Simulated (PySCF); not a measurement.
# PF3 (SMILES FP(F)F) at CCSDT/STO-3G

What is the energy change on altering one bond length of PF3 at CCSDT/STO-3G? The job is set up through a Python script.

Program for the calculation: PySCF 2.14.0.

13 further runs of the same task are left out: 4 that didn't finish, 9 set aside as unsound or not needed.

**What is known from experiment.**

These values describe the free PF₃ molecule in the gas phase, a pyramidal symmetric top, and all come from reference works. The rotational constant for the axes perpendicular to the symmetry axis (A = B) is 7819.9 MHz, compiled from rotational spectroscopy [5]. Another compilation gives 0.260847 cm⁻¹ [4], which on conversion agrees to about 0.1 MHz.

All four fundamentals appear in two compilations each. The symmetric stretch ν₁ (A₁) is put at 893.2 cm⁻¹ [2] and 892 cm⁻¹ [3], and the symmetric bend ν₂ (A₁) at 486.5 cm⁻¹ [2] and 487 cm⁻¹ [3]. The degenerate stretch ν₃ (E) is put at 858.4 cm⁻¹ [2] and 860 cm⁻¹ [1], and the degenerate bend ν₄ (E) at 345.6 cm⁻¹ [2] and 344 cm⁻¹ [1]. Within each pair the difference is below 2 cm⁻¹. Because these are observed fundamentals, harmonic wavenumbers calculated for the static molecule should lie higher, by roughly 10 cm⁻¹ for the stretches.

The dipole moment is given as 1.03 D [9] and 1.0 D [7]. For the geometry, one work gives a P–F length of 157 pm and an F–P–F angle of 97.7° [6]. Another gives a length of 1.56 Å, from gas electron diffraction or microwave work [8].

The first ionisation energy is 12.30 eV [13]. This matches the vertical energy usually reported for PF₃; the adiabatic energy is lower. The electron affinity is given as −1 eV [13], the negative sign meaning that the anion lies above the neutral molecule and a free electron.

The enthalpy of formation is less settled. The standard value for the gas is given as −958.4 kJ/mol [10], whereas other compilations have about −919 kJ/mol. A value of −944.8 kJ/mol, derived from the reaction of CaF₂ with PCl₃ [12], is 13.6 kJ/mol less negative than the first. An older value for the ideal gas, formed from the elements at 0 K, is −224.0 ± 0.9 kcal/mol [11]. Any comparison must use the same reference form of phosphorus, since red phosphorus lies below white by roughly 18 kJ/mol per mole of atoms.

Three geometric values are doubtful. A P–F length of 1.54 Å [7] is an old value and is short against the usual 1.57 Å. The accompanying F–P–F angle of 104° [7] is also old and is clearly too wide, the usual angle being about 97.8°. An angle of 96.9°, from gas electron diffraction or microwave work [8], is much closer but still slightly low, and later gas-phase work favours the larger angle.

Sources

[1] a printed reference work, on vibrational frequencies and rotational constants of small molecules
[2] a printed reference work, on vibrational frequencies of pyramidal inorganic molecules and ions
[3] a printed reference work, on rotational constants, vibrational frequencies and rotation barriers of molecules
[4] a printed reference work, on rotational constants and geometries of four-atomic molecules
[5] a printed reference work, on rotational energy levels of symmetric rotor molecules
[6] a printed reference work, on bonding and geometry of period 3 fluorides
[7] a printed reference work, on dipole moments and bond data of small molecules
[8] a printed reference work, on shapes of AB3 molecules and bond angles
[9] a printed reference work, on dielectric and dipole properties of inorganic substances
[10] a printed reference work, on standard thermodynamic properties of inorganic substances
[11] a printed reference work, on enthalpies of formation of small gas molecules
[12] a printed reference work, on thermochemistry and electrode potentials of phosphorus compounds
[13] a printed reference work, on absolute electronegativity and hardness of atoms and ligands

This is context; the session makes no direct comparison.

### Step 1. The structure to begin with

PF3 has 4 atoms, charge 0, and is taken as a singlet. SMILES: `FP(F)F`. The shape is that of a PBE0-D4/def2-TZVP optimisation.

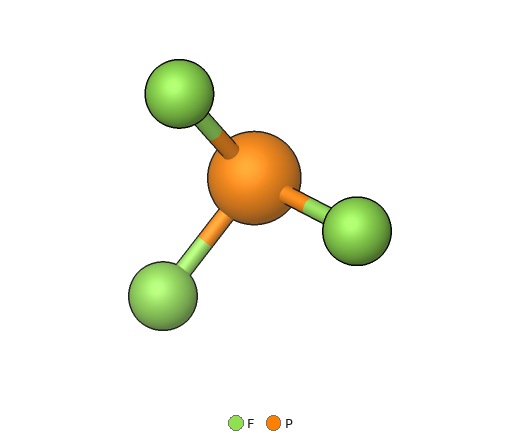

Viewed from a chosen angle; fluorine green, phosphorus orange.

### Step 2. The energy at CCSDT/STO-3G

File input.xyz:

```xyz
4
F3P
F      0.834400    -0.663200     0.874500
P     -0.297500     0.314600     0.392300
F     -1.061900    -0.696500    -0.536900
F      0.525000     1.045200    -0.730000
```

File run.py:

```python
from pyscf import gto, cc

molecule = gto.M(
    atom='input.xyz',
    spin=0,
    basis='sto-3g',
    max_memory=1860,
    verbose=4,
)

mf = molecule.RHF()
mf.conv_tol = 1e-10
mf.kernel()
if not mf.converged:
    mf = mf.newton().run(mf.mo_coeff, mf.mo_occ)

mycc = cc.CCSDT(mf, frozen=8)
mycc.kernel()
e_tot = mycc.e_tot
print('Final energy', e_tot)
```

On the command line:

```bash
$ OMP_NUM_THREADS=1 python run.py
```

Standard output:

```text
PySCF version 2.14.0

[INPUT] num. atoms = 4
[INPUT] num. electrons = 42
[INPUT] charge = 0
[INPUT] spin (= nelec alpha-beta = 2S) = 0
[INPUT] symmetry False subgroup None
[INPUT] Mole.unit = angstrom
[INPUT] Symbol           X                Y                Z      unit          X                Y                Z       unit  Magmom
[INPUT]  1 F      0.834400000000  -0.663200000000   0.874500000000 AA    1.576787478337  -1.253266365812   1.652565495932 Bohr   0.0
[INPUT]  2 P     -0.297500000000   0.314600000000   0.392300000000 AA   -0.562193522058   0.594507838788   0.741339558667 Bohr   0.0
[INPUT]  3 F     -1.061900000000  -0.696500000000  -0.536900000000 AA   -2.006700171676  -1.316194245760  -1.014593956279 Bohr   0.0
[INPUT]  4 F      0.525000000000   1.045200000000  -0.730000000000 AA    0.992106215397   1.975141745395  -1.379500070932 Bohr   0.0

nuclear repulsion = 190.762092590798
number of shells = 14
number of NR pGTOs = 72
number of NR cGTOs = 24
basis = sto-3g
ecp = {}

[... 35 lines left out ...]
converged SCF energy = -631.020713934013
[... 16 lines left out ...]
WARN: A large `blksize` is being used, which may cause large memory consumption
[... 12 lines left out ...]
Init t2, MP2 energy = -631.096688699772  E_corr(MP2) -0.075974765758
[... 15 lines left out ...]
RCCSDT converged
[... 3 lines left out ...]
Final energy -631.1208729041128
```

Run time: 2.5 s. Hardware: 1 thread of Arm Neoverse V1, shared host; peak memory 0.12 GiB.

### Step 3. The distorted shape, same level

File calc.py:

```python
from pyscf import gto, scf, cc

mol = gto.Mole()
mol.atom = '''
F      3.287957    -2.731473     2.381539
P     -0.562194     0.594508     0.741340
F     -2.006700    -1.316194    -1.014594
F      0.992106     1.975142    -1.379500
'''
mol.basis = 'sto-3g'
mol.verbose = 4
mol.max_memory = 1860
mol.unit = 'bohr'
mol.spin = 0
mol.build()

myscf = scf.RHF(mol)
myscf.conv_tol = 1e-10
myscf.kernel()
if not myscf.converged:
    myscf = myscf.newton().run(myscf.mo_coeff, myscf.mo_occ)

mycc = cc.CCSDT(myscf, frozen=8)
mycc.kernel()
e_final = mycc.e_tot
print('Final energy', e_final)
```

On the command line:

```bash
$ OMP_NUM_THREADS=1 python calc.py
```

Standard output:

```text
PySCF version 2.14.0

[INPUT] num. atoms = 4
[INPUT] num. electrons = 42
[INPUT] charge = 0
[INPUT] spin (= nelec alpha-beta = 2S) = 0
[INPUT] symmetry False subgroup None
[INPUT] Mole.unit = bohr
[INPUT] Symbol           X                Y                Z      unit          X                Y                Z       unit  Magmom
[INPUT]  1 F      1.739911914885  -1.445433263843   1.260256165717 AA    3.287957000000  -2.731473000000   2.381539000000 Bohr   0.0
[INPUT]  2 P     -0.297500252916   0.314600085310   0.392300233543 AA   -0.562194000000   0.594508000000   0.741340000000 Bohr   0.0
[INPUT]  3 F     -1.061899909153  -0.696499869950  -0.536900023136 AA   -2.006700000000  -1.316194000000  -1.014594000000 Bohr   0.0
[INPUT]  4 F      0.524999886017   1.045200134731  -0.729999962464 AA    0.992106000000   1.975142000000  -1.379500000000 Bohr   0.0

nuclear repulsion = 159.423293228847
number of shells = 14
number of NR pGTOs = 72
number of NR cGTOs = 24
basis = sto-3g
ecp = {}

[... 47 lines left out ...]
converged SCF energy = -630.752959168346
[... 16 lines left out ...]
WARN: A large `blksize` is being used, which may cause large memory consumption
[... 12 lines left out ...]
Init t2, MP2 energy = -630.945605850894  E_corr(MP2) -0.192646682548
[... 32 lines left out ...]
RCCSDT converged
[... 3 lines left out ...]
Final energy -631.0252842369533
```

Wall time 4.5 s (1 thread of Arm Neoverse V1, shared host); peak memory 0.11 GiB.

### Step 4. Results

At CCSDT/STO-3G, 8 core orbitals frozen:

| quantity | value |
| --- | --- |
| first shape: total energy | -631.12087 Eh |
| first shape: dipole moment (Hartree–Fock density) | 1.26 D |
| first shape: HOMO energy (Hartree–Fock orbitals) | -8.34 eV |
| first shape: LUMO energy (Hartree–Fock orbitals) | 11.85 eV |
| first shape: HOMO–LUMO gap (Hartree–Fock orbitals) | 20.19 eV |
| first shape: correlation energy (8 core orbitals frozen) | -100.2 mEh |
| first shape: T1 diagnostic | 0.012 |
| distorted shape: total energy | -631.02528 Eh |
| distorted shape: dipole moment (Hartree–Fock density) | 2.93 D |
| distorted shape: HOMO energy (Hartree–Fock orbitals) | -4.54 eV |
| distorted shape: LUMO energy (Hartree–Fock orbitals) | 2.60 eV |
| distorted shape: HOMO–LUMO gap (Hartree–Fock orbitals) | 7.14 eV |
| distorted shape: correlation energy (8 core orbitals frozen) | -272.3 mEh |
| distorted shape: T1 diagnostic | 0.038 |
| energy change with the F1–P2 bond stretched from 1.572 to 2.829 Å | 2.601 eV |

With the F1–P2 bond stretched from 1.572 to 2.829 Å the energy rises by 2.60 eV (60 kcal/mol). The first shape isn't relaxed at this level, so the change isn't measured from a minimum. The minimal basis adds a large error of its own. Mulliken charges (first shape) of the mean-field density run from -0.31 on F1 to +0.94 on P2. The T1 diagnostic (distorted shape) of 0.038 is above the customary mark for such species, so a single reference may not serve.
